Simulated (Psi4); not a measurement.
# GeF2 (SMILES [F][Ge][F]): levels of theory compared

Aim: a comparison of 6 runs (HF/STO-3G, HF/def2-SVP, wB97X-V/STO-6G, B3LYP/6-31G*, B3LYP/def2-TZVP, MP2/6-31G*) of GeF2. 

The calculation is run with Psi4 1.11.

5 further runs of the same task are left out: 2 that didn't finish, 3 set aside as unsound or not needed.

**Experimental background.**

Gas-phase and matrix data for the germanium difluoride molecule, GeF₂

All values here are compiled in reference works and describe the single GeF₂ molecule, not the solid difluoride. The structure is the best established part. Microwave spectroscopy of the gas gives an equilibrium Ge–F bond length of 1.7321 Å [3] and an equilibrium F–Ge–F angle of 97.17° [3] or 97.15° [4]. Being equilibrium parameters, they can be set directly beside a computed energy minimum. The electric dipole moment of the gas-phase molecule is 2.61 D [2].

The electronic origin T₀₀ of the lowest-lying ³B₁ state, measured from the ¹A₁ ground state by electronic spectroscopy of the gas, is 30582.7 cm⁻¹ [5]. It connects the vibrational ground levels of the two states and is neither a vertical excitation energy nor a difference between potential minima.

For the molecule held in a matrix, two sets of stretching wavenumbers are compiled. One places the symmetric stretch ν₁ at 692 cm⁻¹ and the antisymmetric stretch ν₃ at 663 cm⁻¹ [6]; the other has 685 and 655 cm⁻¹ [7]. The sets differ by 7 to 8 cm⁻¹, but in both the symmetric stretch is the higher of the two. The bend ν₂ is given as 263 cm⁻¹ [7], a value that may come from gas-phase work rather than from a matrix. Anharmonicity lowers the observed stretching fundamentals by roughly 1% relative to computed harmonic wavenumbers.

The enthalpy of formation of the gas from the elements at 298 K is −574 ± 20 kJ/mol [1]. An uncertainty of that size, about 0.2 eV per molecule, allows only a coarse check on computed energies.

Sources

[1] a printed reference work, on enthalpies of formation of free radicals
[2] a printed reference work, on electric dipole moments of small molecules
[3] a printed reference work, on gas-phase molecular structures, bond lengths and angles
[4] a printed reference work, on gas-phase structures of small inorganic molecules
[5] a printed reference work, on spectroscopy of triatomic heavy carbene analogs
[6] a printed reference work, on vibrational frequencies of triatomic metal halide molecules
[7] a printed reference work, on vibrational frequencies of triatomic metal halides

The runs below aren't set against these values.

## (1) The system as given

The species is GeF2 (3 atoms), meant as a singlet with charge 0. SMILES: `[F][Ge][F]`. The coordinates come from a PBE0-D4/def2-TZVP relaxation.

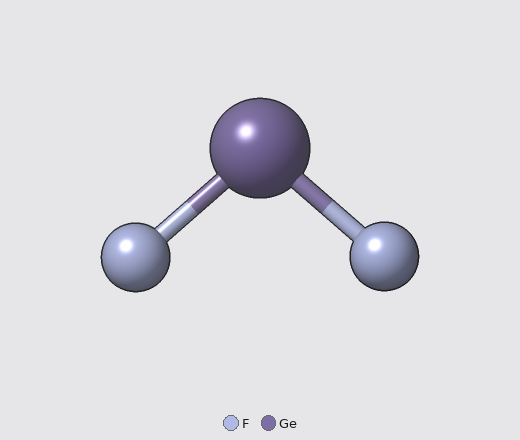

Viewed from a chosen angle; fluorine light blue, germanium purple.

## (2) Energy and gradient at HF/STO-3G (run 1)

f2ge.xyz

```xyz
3
F2Ge
F     -0.675900    -1.101800    -0.497500
Ge     0.637500    -0.295200     0.320200
F      0.027600     1.332100     0.164100
```

f2ge.py

```python
import psi4

psi4.set_memory(1600000000)
psi4.set_num_threads(1)
psi4.core.set_output_file('run.log', False)

with open('f2ge.xyz') as f:
    atoms = ''.join(f.readlines()[2:])
molecule = psi4.geometry('0 1\n' + atoms + 'symmetry c1')

psi4.set_options({
    'puream': True,
    'e_convergence': 1e-09,
    'd_convergence': 1e-08,
    'scf_type': 'pk',
})

e_tot, wfn = psi4.gradient('hf/STO-3G', molecule=molecule, return_wfn=True)
psi4.oeprop(wfn, 'DIPOLE', 'MULLIKEN_CHARGES', 'WIBERG_LOWDIN_INDICES', title='HF')
print('gradient / Eh bohr^-1')
print(e_tot.np.round(6))
print(f'energy = {wfn.energy():.10f} Eh')
```

Command:

```bash
$ python f2ge.py
```

run.log:

```text
[...]
  Running in c1 symmetry.
[...]
  Nuclear repulsion =  191.062717603408373
[...]
  Multiplicity = 1
[...]
  Nalpha       = 25
  Nbeta        = 25
[...]
    Number of basis functions: 28
[...]
   @RHF iter   1: -2247.68147703027807   -3.46918e+00   1.85088e-02 ADIIS/DIIS
[...]
   @RHF iter  11: -2247.81961371867192    3.18323e-12   4.55196e-09 DIIS
[...]
    Orbital Energies [Eh]
    ---------------------
    Doubly Occupied:
       1A   -400.519711     2A    -50.366281     3A    -45.430192
       4A    -45.428887     5A    -45.428165     6A    -25.810066
       7A    -25.809843     8A     -6.470798     9A     -4.513339
      10A     -4.509221    11A     -4.505116    12A     -1.419690
      13A     -1.400418    14A     -0.650632    15A     -0.650388
      16A     -0.645692    17A     -0.642242    18A     -0.641806
      19A     -0.568847    20A     -0.455671    21A     -0.445249
      22A     -0.440273    23A     -0.396918    24A     -0.389483
      25A     -0.259711
[...]
  @RHF Final Energy: -2247.81961371867192
   => Energetics <=
    Nuclear Repulsion Energy =            191.0627176034083732
    One-Electron Energy =               -3542.1673845846507902
    Two-Electron Energy =                1103.2850532625702726
    Total Energy =                      -2247.8196137186719170
[...]
  -Total Gradient:
     Atom            X                  Y                   Z
    ------   -----------------  -----------------  -----------------
       1       -0.042935237278    -0.035870175194     0.000000000000
       2        0.050955116373    -0.019519653136     0.000000000000
       3       -0.008019879065     0.055389828315    -0.000000000000
[...]
 Multipole Moments:
 ------------------------------------------------------------------------------------
     Multipole            Electronic (a.u.)      Nuclear  (a.u.)        Total (a.u.)
 ------------------------------------------------------------------------------------
 L = 1.  Multiply by 2.5417464519 to convert [e a0] to [Debye]
 Dipole X            :          2.4254444           -2.0857990            0.3396454
 Dipole Y            :         -0.9284603            0.7983941           -0.1300662
 Dipole Z            :          0.0000000            0.0000000            0.0000000
 Magnitude           :                                                    0.3636979
[...]
  Mulliken Charges: (a.u.)
   Center  Symbol    Alpha    Beta     Spin     Total
       1     F     4.66331  4.66331  0.00000 -0.32662
       2    GE    15.67338 15.67338  0.00000  0.65323
       3     F     4.66331  4.66331  0.00000 -0.32661
   Total alpha = 25.00000, Total beta = 25.00000, Total charge =  0.00000
  Wiberg Bond Indices using Orthogonal Lowdin Orbitals:
[...]
```

Standard output:

```text
gradient / Eh bohr^-1
[[-0.042935 -0.03587   0.      ]
 [ 0.050955 -0.01952   0.      ]
 [-0.00802   0.05539  -0.      ]]
energy = -2247.8196137187 Eh
```

It took 2.6 s on 1 thread of Intel Xeon Platinum 8259CL at 2.50GHz (Skylake/Cascade Lake), shared host; peak memory 0.2 GiB.

## (3) A single-point energy at HF/def2-SVP (run 2)

input.json

```json
{
  "schema_name": "qcschema_input",
  "schema_version": 1,
  "molecule": {
    "schema_name": "qcschema_molecule",
    "schema_version": 2,
    "symbols": ["F", "Ge", "F"],
    "geometry": [-1.27726589, -2.08210024, -0.94013875, 1.2047004, -0.55784715, 0.60509031, 0.05215644, 2.51730417, 0.31010406],
    "molecular_charge": 0,
    "molecular_multiplicity": 1,
    "fix_symmetry": "c1"
  },
  "driver": "energy",
  "model": {
    "method": "scf",
    "basis": "def2-SVP"
  },
  "keywords": {
    "puream": true,
    "e_convergence": 1e-09,
    "d_convergence": 1e-08,
    "scf_type": "pk"
  }
}
```

Command:

```bash
$ psi4 --qcschema input.json -n 1 --memory 1600MB
```

stdout:

```text
[...]
  Running in c1 symmetry.
[...]
  Nuclear repulsion =  191.062717756746224
[...]
  Multiplicity = 1
[...]
  Nalpha       = 25
  Nbeta        = 25
[...]
    Number of basis functions: 60
[...]
   @RHF iter   1: -2273.10218722575655   -4.10427e+00   3.26701e-02 ADIIS/DIIS
[...]
   @RHF iter  10: -2273.88740147735371   -2.59206e-11   9.77918e-09 DIIS
[...]
    Orbital Energies [Eh]
    ---------------------
    Doubly Occupied:
       1A   -405.272130     2A    -52.196737     3A    -46.297607
       4A    -46.296325     5A    -46.295679     6A    -26.261316
       7A    -26.261285     8A     -7.257682     9A     -5.235307
      10A     -5.231873    11A     -5.228547    12A     -1.718648
      13A     -1.715310    14A     -1.708314    15A     -1.704169
      16A     -1.700163    17A     -1.528878    18A     -1.500916
      19A     -0.754046    20A     -0.662593    21A     -0.650147
      22A     -0.640877    23A     -0.616896    24A     -0.606682
      25A     -0.431233
[...]
  @RHF Final Energy: -2273.88740147735371
   => Energetics <=
    Nuclear Repulsion Energy =            191.0627177567462240
    One-Electron Energy =               -3554.3535190425591281
    Two-Electron Energy =                1089.4033998084591985
    Total Energy =                      -2273.8874014773537056
[...]
 Multipole Moments:
 ------------------------------------------------------------------------------------
     Multipole            Electronic (a.u.)      Nuclear  (a.u.)        Total (a.u.)
 ------------------------------------------------------------------------------------
 L = 1.  Multiply by 2.5417464519 to convert [e a0] to [Debye]
 Dipole X            :          3.0996621           -2.0857990            1.0138631
 Dipole Y            :         -1.1865676            0.7983941           -0.3881735
 Dipole Z            :          0.0000000           -0.0000000            0.0000000
 Magnitude           :                                                    1.0856320
[...]
```

The result, in JSON:

```text
{
 "driver": "energy",
 "model": {
  "method": "scf",
  "basis": "def2-SVP"
 },
 "success": true,
 "return_result": -2273.8874014773537,
 "properties": {
  "calcinfo_nbasis": 60,
  "calcinfo_nmo": 60,
  "calcinfo_nalpha": 25,
  "calcinfo_nbeta": 25,
  "calcinfo_natom": 3,
  "nuclear_repulsion_energy": 191.06271775674622,
  "return_energy": -2273.8874014773537,
  "scf_one_electron_energy": -3554.353519042559,
  "scf_two_electron_energy": 1089.4033998084592,
  "scf_dipole_moment": [1.0138630555426777, -0.3881734619508206, 3.891148062461074e-10],
  "scf_total_energy": -2273.8874014773537,
  "scf_iterations": 10
 }
}
```

Run time: 3.3 s. Hardware: 1 thread of Intel Xeon Platinum 8259CL at 2.50GHz (Skylake/Cascade Lake), shared host; peak memory 0.23 GiB.

Run 3 isn't shown in full; the table further down has it.

## (4) Energy and forces at B3LYP/6-31G(d) (spherical functions) (run 4)

calc.py

```python
import psi4

psi4.set_memory('1600 MB')
psi4.set_num_threads(1)
psi4.set_output_file('output.dat', False)

m = psi4.geometry("""
F
Ge 1 1.74478
F 2 1.744835 1 97.24431
units angstrom
symmetry c1
no_reorient
no_com
""")

psi4.set_options({
    'puream': True,
    'e_convergence': 1e-09,
    'd_convergence': 1e-08,
    'scf_type': 'pk',
    'dft_radial_points': 99,
    'dft_spherical_points': 590,
})

E, wfn = psi4.gradient("b3lyp/6-31G*", molecule=m, return_wfn=True)
print('gradient / Eh bohr^-1')
print(E.np.round(6))
print(f'energy = {wfn.energy():.10f} Eh')
```

Command:

```bash
$ python calc.py
```

output.dat:

```text
[...]
  Running in c1 symmetry.
[...]
  Nuclear repulsion =  191.062725833726859
[...]
  Multiplicity = 1
[...]
  Nalpha       = 25
  Nbeta        = 25
[...]
    Number of basis functions: 60
[...]
   @RKS iter   1: -2275.34812875223633   -2.59633e+00   4.39562e-02 DIIS/ADIIS
[...]
   @RKS iter  11: -2276.51462365662928   -4.54747e-13   1.83853e-09 DIIS
[...]
    Orbital Energies [Eh]
    ---------------------
    Doubly Occupied:
       1A   -398.784906     2A    -49.858102     3A    -44.383439
       4A    -44.381400     5A    -44.380691     6A    -24.669702
       7A    -24.669685     8A     -6.290055     9A     -4.464103
      10A     -4.459278    11A     -4.455873    12A     -1.276076
      13A     -1.272353    14A     -1.264636    15A     -1.261729
      16A     -1.257761    17A     -1.150268    18A     -1.122402
      19A     -0.546489    20A     -0.446158    21A     -0.418380
      22A     -0.418020    23A     -0.391187    24A     -0.380278
      25A     -0.312851
[...]
  @RKS Final Energy: -2276.51462365662928
   => Energetics <=
    Nuclear Repulsion Energy =            191.0627258337268586
    One-Electron Energy =               -3553.6871708445178228
    Two-Electron Energy =                1166.6662932065107725
    DFT Exchange-Correlation Energy =     -80.5564718523486647
    Empirical Dispersion Energy =           0.0000000000000000
    VV10 Nonlocal Energy =                  0.0000000000000000
    Total Energy =                      -2276.5146236566292828
[...]
 Multipole Moments:
 ------------------------------------------------------------------------------------
     Multipole            Electronic (a.u.)      Nuclear  (a.u.)        Total (a.u.)
 ------------------------------------------------------------------------------------
 L = 1.  Multiply by 2.5417464519 to convert [e a0] to [Debye]
 Dipole X            :         -2.3122977            1.6758812           -0.6364165
 Dipole Y            :         -2.0368090            1.4762835           -0.5605256
 Dipole Z            :          0.0000000            0.0000000            0.0000000
 Magnitude           :                                                    0.8480654
[...]
  -Total Gradient:
     Atom            X                  Y                   Z
    ------   -----------------  -----------------  -----------------
       1        0.000556698774    -0.006346528577    -0.000000000001
       2        0.005702487544     0.005052124620     0.000000000003
       3       -0.006197078469     0.001348976185    -0.000000000001
[...]
```

Standard output:

```text
gradient / Eh bohr^-1
[[ 0.000557 -0.006347 -0.      ]
 [ 0.005702  0.005052  0.      ]
 [-0.006197  0.001349 -0.      ]]
energy = -2276.5146236566 Eh
```

It took 10 s on 1 thread of Intel Xeon Platinum 8259CL at 2.50GHz (Skylake/Cascade Lake), shared host; peak memory 0.48 GiB.

Run 5 isn't shown in full; the table further down has it.

## (5) The energy at MP2/6-31G(d) (spherical functions) (run 6)

input.json

```json
{
 "schema_name": "qcschema_input",
 "schema_version": 1,
 "molecule": {
  "schema_name": "qcschema_molecule",
  "schema_version": 2,
  "symbols": ["F", "Ge", "F"],
  "geometry": [-1.27726589, -2.08210024, -0.94013875, 1.2047004, -0.55784715, 0.60509031, 0.05215644, 2.51730417, 0.31010406],
  "molecular_charge": 0,
  "molecular_multiplicity": 1,
  "fix_symmetry": "c1",
  "fix_com": true,
  "fix_orientation": true
 },
 "driver": "energy",
 "model": {
  "method": "mp2",
  "basis": "6-31G*"
 },
 "keywords": {
  "puream": true,
  "e_convergence": 1e-09,
  "d_convergence": 1e-08,
  "scf_type": "pk",
  "num_frozen_docc": 11,
  "mp2_type": "conv"
 }
}
```

Command:

```bash
$ psi4 --qcschema input.json -n 1 --memory 1600MB
```

stdout:

```text
[...]
  Running in c1 symmetry.
[...]
  Nuclear repulsion =  191.062717756746281
[...]
  Multiplicity = 1
[...]
  Nalpha       = 25
  Nbeta        = 25
[...]
    Number of basis functions: 60
[...]
   @RHF iter   1: -2273.19227477757067   -4.04371e+00   3.71699e-02 DIIS/ADIIS
[...]
   @RHF iter  11: -2274.02323496294139    9.09495e-13   2.91026e-09 DIIS
[...]
    Orbital Energies [Eh]
    ---------------------
    Doubly Occupied:
       1A   -405.318242     2A    -52.249711     3A    -46.340096
       4A    -46.338734     5A    -46.338108     6A    -26.265296
       7A    -26.265280     8A     -7.277750     9A     -5.252373
      10A     -5.248597    11A     -5.245232    12A     -1.714913
      13A     -1.711313    14A     -1.703821    15A     -1.699732
      16A     -1.695510    17A     -1.547035    18A     -1.519859
      19A     -0.749055    20A     -0.654269    21A     -0.641811
      22A     -0.632802    23A     -0.608714    24A     -0.598493
      25A     -0.427324
[...]
  @RHF Final Energy: -2274.02323496294139
   => Energetics <=
    Nuclear Repulsion Energy =            191.0627177567462809
    One-Electron Energy =               -3554.0837668982148898
    Two-Electron Energy =                1088.9978141785272783
    Total Energy =                      -2274.0232349629413875
[...]
 Multipole Moments:
 ------------------------------------------------------------------------------------
     Multipole            Electronic (a.u.)      Nuclear  (a.u.)        Total (a.u.)
 ------------------------------------------------------------------------------------
 L = 1.  Multiply by 2.5417464519 to convert [e a0] to [Debye]
 Dipole X            :        -26.6737415           27.5244277            0.8506863
 Dipole Y            :         13.5711841          -13.9342734           -0.3630893
 Dipole Z            :        -13.2618705           13.6925777            0.4307072
 Magnitude           :                                                    1.0202988
[...]
	SCS-MP2 Total Energy (a.u.)        : -2274.57411164602036
	SOS-MP2 Total Energy (a.u.)        : -2274.51542871044421
	SCSN-MP2 Total Energy (a.u.)       : -2274.33308086278612
[...]
	SOS-PI-MP2 Total Energy (a.u.)     : -2274.59746100169468
[...]
	MP2 Total Energy (a.u.)            : -2274.60944522592354
[...]
```

The result, in JSON:

```text
{
 "driver": "energy",
 "model": {
  "method": "mp2",
  "basis": "6-31G*"
 },
 "success": true,
 "return_result": -2274.6094452259235,
 "properties": {
  "calcinfo_nbasis": 60,
  "calcinfo_nmo": 60,
  "calcinfo_nalpha": 25,
  "calcinfo_nbeta": 25,
  "calcinfo_natom": 3,
  "nuclear_repulsion_energy": 191.06271775674628,
  "return_energy": -2274.6094452259235,
  "scf_one_electron_energy": -3554.083766898215,
  "scf_two_electron_energy": 1088.9978141785273,
  "scf_dipole_moment": [0.8506862672060578, -0.36308932547401795, 0.43070719014034964],
  "scf_total_energy": -2274.0232349629414,
  "scf_iterations": 11,
  "mp2_same_spin_correlation_energy": -0.17604880672976894,
  "mp2_opposite_spin_correlation_energy": -0.4101614562523316,
  "mp2_singles_energy": 0.0,
  "mp2_doubles_energy": -0.5862102629821005,
  "mp2_correlation_energy": -0.5862102629821493,
  "mp2_total_energy": -2274.6094452259235
 }
}
```

Run time: 3.9 s. Hardware: 1 thread of Intel Xeon Platinum 8259CL at 2.50GHz (Skylake/Cascade Lake), shared host; peak memory 0.24 GiB.

## (6) The series

```csv
run,level,task,symmetry,energy (Eh),dipole moment (D),HOMO energy (eV),LUMO energy (eV),wall time
1,HF/STO-3G,gradient,c1,-2247.819614,0.92,-7.07,5.12,2.6 s
2,HF/def2-SVP,energy,c1,-2273.887401,2.76,-11.73,0.52,3.3 s
3,wB97X-V/STO-6G (DKH3),properties,auto,-2282.256340,0.16,-6.26,3.80,30 s
4,B3LYP/6-31G* (spherical functions),gradient,c1,-2276.514624,2.16,-8.51,-2.60,10 s
5,B3LYP/def2-TZVP,energy,c1,-2276.911034,2.55,-8.79,-2.84,15 s
6,MP2/6-31G* (spherical functions),energy,c1,-2274.609445,–,-11.63,0.54,3.9 s
```

## (7) Outcome

| quantity | value |
| --- | --- |
| run 6: total energy | -2274.60945 Eh |
| run 6: HOMO energy (Hartree–Fock orbitals) | -11.63 eV |
| run 6: LUMO energy (Hartree–Fock orbitals) | 0.54 eV |
| run 6: HOMO–LUMO gap (Hartree–Fock orbitals) | 12.17 eV |
| run 6: correlation energy (11 core orbitals frozen) | -586.2 mEh |

Over runs 1, 2, 3, 4, 5 the dipole moment (its size) runs from 0.16 D (wB97X-V/STO-6G) to 2.76 D (HF/def2-SVP). The two ends differ in method and basis and Hamiltonian. Over runs 1, 2, 3, 4, 5 the HOMO–LUMO gap runs from 5.91 eV (B3LYP/6-31G*) to 12.26 eV (HF/def2-SVP). The two ends differ in method and basis. Totals of different functionals can't be ranked against each other. Some runs of one species differ in core potentials or relativity; totals across that change don't compare. In runs 1, 3 the basis is minimal, so the values are rough. All runs together took 65 s, the longest 30 s.
